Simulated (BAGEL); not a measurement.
**GeH4 (germane) at HF/6-31G(d) (density fitting with qzvpp-jkfit, spherical functions)**

What is the vertical singlet–triplet gap of GeH4 (germane) at HF/6-31G* (density fitting with qzvpp-jkfit, spherical functions)? 

The calculation is run with BAGEL 1.2.2.

3 further runs of the same task are left out: 1 that didn't finish, 2 set aside as unsound or not needed. Runs told in other sessions of the task aren't counted.

**What is known from experiment.**

All the values below are taken from reference works and serve as general checks on a calculation rather than fine tests.

The Ge-H bond length of the tetrahedral molecule is given as 1.5251 Å, from infrared and Raman spectroscopy [2], and as 1.527 Å [1]. The two differ by about 0.002 Å, so either can serve as the reference for a computed geometry.

The fundamentals from vibrational spectroscopy are ν1 (a1) at 2106 cm⁻¹, ν2 (e) at 930.9 cm⁻¹, ν3 (t2) at 2113.6 cm⁻¹ and ν4 (t2) at 819.3 cm⁻¹ [3]. The antisymmetric stretch is also listed at 2114 cm⁻¹ [1]. In these older values the two stretches lie about 8 cm⁻¹ apart; later high-resolution work puts them closer still, within roughly 1 cm⁻¹, so their order is a poor test of a harmonic calculation. Against a static calculation, zero-point motion lengthens the bond by roughly 0.01 Å, and anharmonicity lowers the stretching fundamentals by roughly 80 cm⁻¹ from their harmonic values.

Soft X-ray absorption shows Ge 3p excitation lines at 124.7 and 129.7 eV [4]. These compare with energies of core-excited states, not with ground-state orbital energies.

The ⁷³Ge NMR shift is −283.7 ppm relative to Me4Ge [5], probably measured in the liquid or in solution rather than in the gas, so it is only a rough guide for the free molecule; a computed counterpart needs the shielding of both molecules at the same level of theory.

Two energies call for caution. The proton affinity, for formation of GeH5⁺, is 166.2 kcal/mol from work of 1980 [6]; it is tied to the scale of its time, and the later scale is higher. The first ionisation potential is listed as 11.33 eV [6], an old onset value well above the adiabatic threshold of about 10.5 eV from later photoionisation work, and it is not a sound reference for an adiabatic calculation.

Sources

[1] a printed reference work, on XH stretching frequencies of simple hydrides
[2] a printed reference work, on gas-phase molecular structures, bond lengths and angles
[3] a printed reference work, on vibrational frequencies of small polyatomic molecules
[4] a printed reference work, on synchrotron absorption and photoionization spectroscopy of molecules
[5] a printed reference work, on NMR chemical shifts of germanium, tin and lead
[6] a printed reference work, on gas-phase ion energetics and ionization potentials

The runs below aren't set against these values.

## 1. The molecule

GeH4: 5 atoms, total charge 0, spin state singlet. SMILES: `[GeH4]`. Geometry: relaxed at PBE0-D4/def2-TZVP.

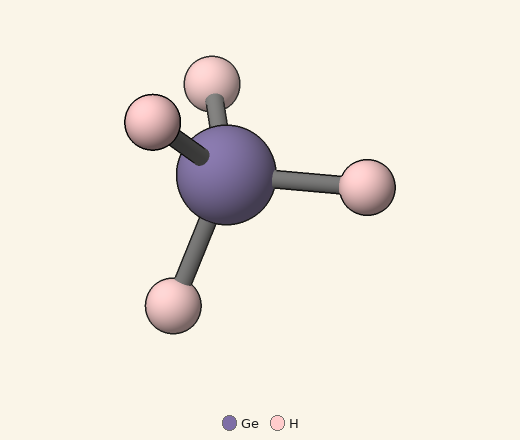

Viewed from a chosen angle; germanium purple, hydrogen pink.

## 2. The energy at HF/6-31G(d) (density fitting with qzvpp-jkfit, spherical functions)

hf.json

```json
{ "bagel": [

{
  "title": "molecule",
  "basis": "6-31gs.json",
  "df_basis": "qzvpp-jkfit",
  "angstrom": "true",
  "geometry": [
    { "atom": "Ge", "xyz": [    0.000100,    0.000100,    0.000000 ] },
    { "atom": "H", "xyz": [    1.148100,   -0.756300,    0.680600 ] },
    { "atom": "H", "xyz": [   -1.238800,   -0.030000,    0.904200 ] },
    { "atom": "H", "xyz": [   -0.329200,   -0.669100,   -1.340600 ] },
    { "atom": "H", "xyz": [    0.419800,    1.455400,   -0.244100 ] }
  ]
},
{
  "title": "hf"
},
{
  "title": "print",
  "file": "orbitals.molden",
  "orbitals": "true"
}

]}
```

The basis set 6-31G* is read from a file made from the Basis Set Exchange's data (not shown).

Run with:

```
BAGEL_NUM_THREADS=1 BAGEL hf.json > hf.out
```

The program printed:

```text
* using 1 threads per process

  ===============================================================
  ===============================================================

  *** Geometry ***

  { "atom" : "Ge", "xyz" : [      0.000189,      0.000189,      0.000000 ] },
  { "atom" : "H", "xyz" : [      2.169595,     -1.429200,      1.286148 ] },
  { "atom" : "H", "xyz" : [     -2.340993,     -0.056692,      1.708690 ] },
  { "atom" : "H", "xyz" : [     -0.622098,     -1.264416,     -2.533367 ] },
  { "atom" : "H", "xyz" : [      0.793307,      2.750307,     -0.461282 ] },

  Number of auxiliary basis functions:      338

  Since a DF basis is specified, we compute 2- and 3-index integrals:
    o Being stored without compression. Storage requirement is 0.004 GB

  Number of basis functions:       40
  Number of electrons      :       36

    * METHOD: MOLECULE                             0.07

  *** RHF ***

  === Nuclear Repulsion ===
    45.4204241998

      * DIIS with orbital gradients will be used.

  === RHF iteration (6-31gs.json) ===
      0      -2077.36094532          0.00843588           0.01
      1      -2077.37696632          0.00249877           0.01
      2      -2077.37820044          0.00119398           0.01
      3      -2077.37830403          0.00008836           0.01
      4      -2077.37830662          0.00001198           0.01
      5      -2077.37830666          0.00000206           0.01
      6      -2077.37830666          0.00000027           0.01
      7      -2077.37830666          0.00000002           0.01
      8      -2077.37830666          0.00000000           0.01
    * SCF iteration converged.

    * Permanent dipole moment:
           (   -0.000226,    -0.000151,     0.000024) a.u.

    * METHOD: HF                                   0.20

    * METHOD: PRINT                                0.00

  ===============================================================
```

Run time: 0.44 s. Hardware: 1 thread of Arm Neoverse V2, shared host.

## 3. The triplet, same level

input.json

```json
{ "bagel" : [

{
  "title" : "molecule",
  "basis" : "6-31gs.json",
  "df_basis" : "qzvpp-jkfit",
  "angstrom" : true,
  "geometry" : [
    { "atom" : "Ge", "xyz" : [    0.000100,    0.000100,    0.000000 ] },
    { "atom" : "H", "xyz" : [    1.148100,   -0.756300,    0.680600 ] },
    { "atom" : "H", "xyz" : [   -1.238800,   -0.030000,    0.904200 ] },
    { "atom" : "H", "xyz" : [   -0.329200,   -0.669100,   -1.340600 ] },
    { "atom" : "H", "xyz" : [    0.419800,    1.455400,   -0.244100 ] }
  ]
},
{ "title" : "uhf", "nopen" : 2 },
{ "title" : "print", "file" : "orbitals.molden", "orbitals" : true }

]}
```

The basis set 6-31G* is read from a file made from the Basis Set Exchange's data (not shown).

Run with:

```
BAGEL_NUM_THREADS=1 BAGEL input.json > input.out
```

The program printed:

```text
* using 1 threads per process

  ===============================================================
  ===============================================================

  *** Geometry ***

  { "atom" : "Ge", "xyz" : [      0.000189,      0.000189,      0.000000 ] },
  { "atom" : "H", "xyz" : [      2.169595,     -1.429200,      1.286148 ] },
  { "atom" : "H", "xyz" : [     -2.340993,     -0.056692,      1.708690 ] },
  { "atom" : "H", "xyz" : [     -0.622098,     -1.264416,     -2.533367 ] },
  { "atom" : "H", "xyz" : [      0.793307,      2.750307,     -0.461282 ] },

  Number of auxiliary basis functions:      338

  Since a DF basis is specified, we compute 2- and 3-index integrals:
    o Being stored without compression. Storage requirement is 0.004 GB

  Number of basis functions:       40
  Number of electrons      :       36

    * METHOD: MOLECULE                             0.08

  *** Open-shell HF ***

  === Nuclear Repulsion ===
    45.4204241998

      * DIIS with orbital gradients will be used.

  === UHF iteration (6-31gs.json) ===
      0      -2076.99294364          0.01988299           0.03
      1      -2077.03719154          0.00945274           0.03
      2      -2077.04387973          0.00478611           0.03
      3      -2077.04617887          0.00289270           0.03
      4      -2077.04866146          0.00150005           0.02
      5      -2077.05032083          0.00095554           0.02
      6      -2077.05212104          0.00044370           0.02
      7      -2077.05254746          0.00021793           0.02
      8      -2077.05270664          0.00011713           0.02
      9      -2077.05273731          0.00006103           0.02
     10      -2077.05274692          0.00003100           0.02
     11      -2077.05274808          0.00002275           0.02
     12      -2077.05274923          0.00001549           0.02
     13      -2077.05274978          0.00001122           0.02
     14      -2077.05275013          0.00000633           0.02
     15      -2077.05275024          0.00000408           0.02
     16      -2077.05275030          0.00000224           0.03
     17      -2077.05275031          0.00000058           0.02
     18      -2077.05275031          0.00000034           0.02
     19      -2077.05275031          0.00000024           0.02
     20      -2077.05275031          0.00000013           0.02
     21      -2077.05275031          0.00000006           0.03
     22      -2077.05275031          0.00000004           0.03
     23      -2077.05275031          0.00000003           0.03
     24      -2077.05275031          0.00000002           0.03
     25      -2077.05275031          0.00000001           0.03
     26      -2077.05275031          0.00000001           0.03
    * SCF iteration converged.

    * S^2 (UHF) is 2.0044

    * Permanent dipole moment:
           (    0.892051,     0.022125,    -0.651043) a.u.

    * METHOD: UHF                                  0.79

    * METHOD: PRINT                                0.00

  ===============================================================
```

It took 1 s on 1 thread of Arm Neoverse V2, shared host.

## 4. Results

At HF/6-31G* (density fitting with qzvpp-jkfit, spherical functions):

| quantity | value |
| --- | --- |
| singlet: total energy | -2077.37831 Eh |
| singlet: dipole moment | 0.00 D |
| singlet: HOMO energy | -12.81 eV |
| singlet: LUMO energy | 4.39 eV |
| singlet: HOMO–LUMO gap | 17.20 eV |
| triplet: total energy | -2077.05275 Eh |
| triplet: dipole moment | 2.81 D |
| triplet: ⟨S²⟩ | 2.004 |
| vertical energy of the triplet above the singlet | 8.859 eV |

**Reading.** At this shape the triplet lies 8.86 eV (855 kJ/mol) above the singlet.
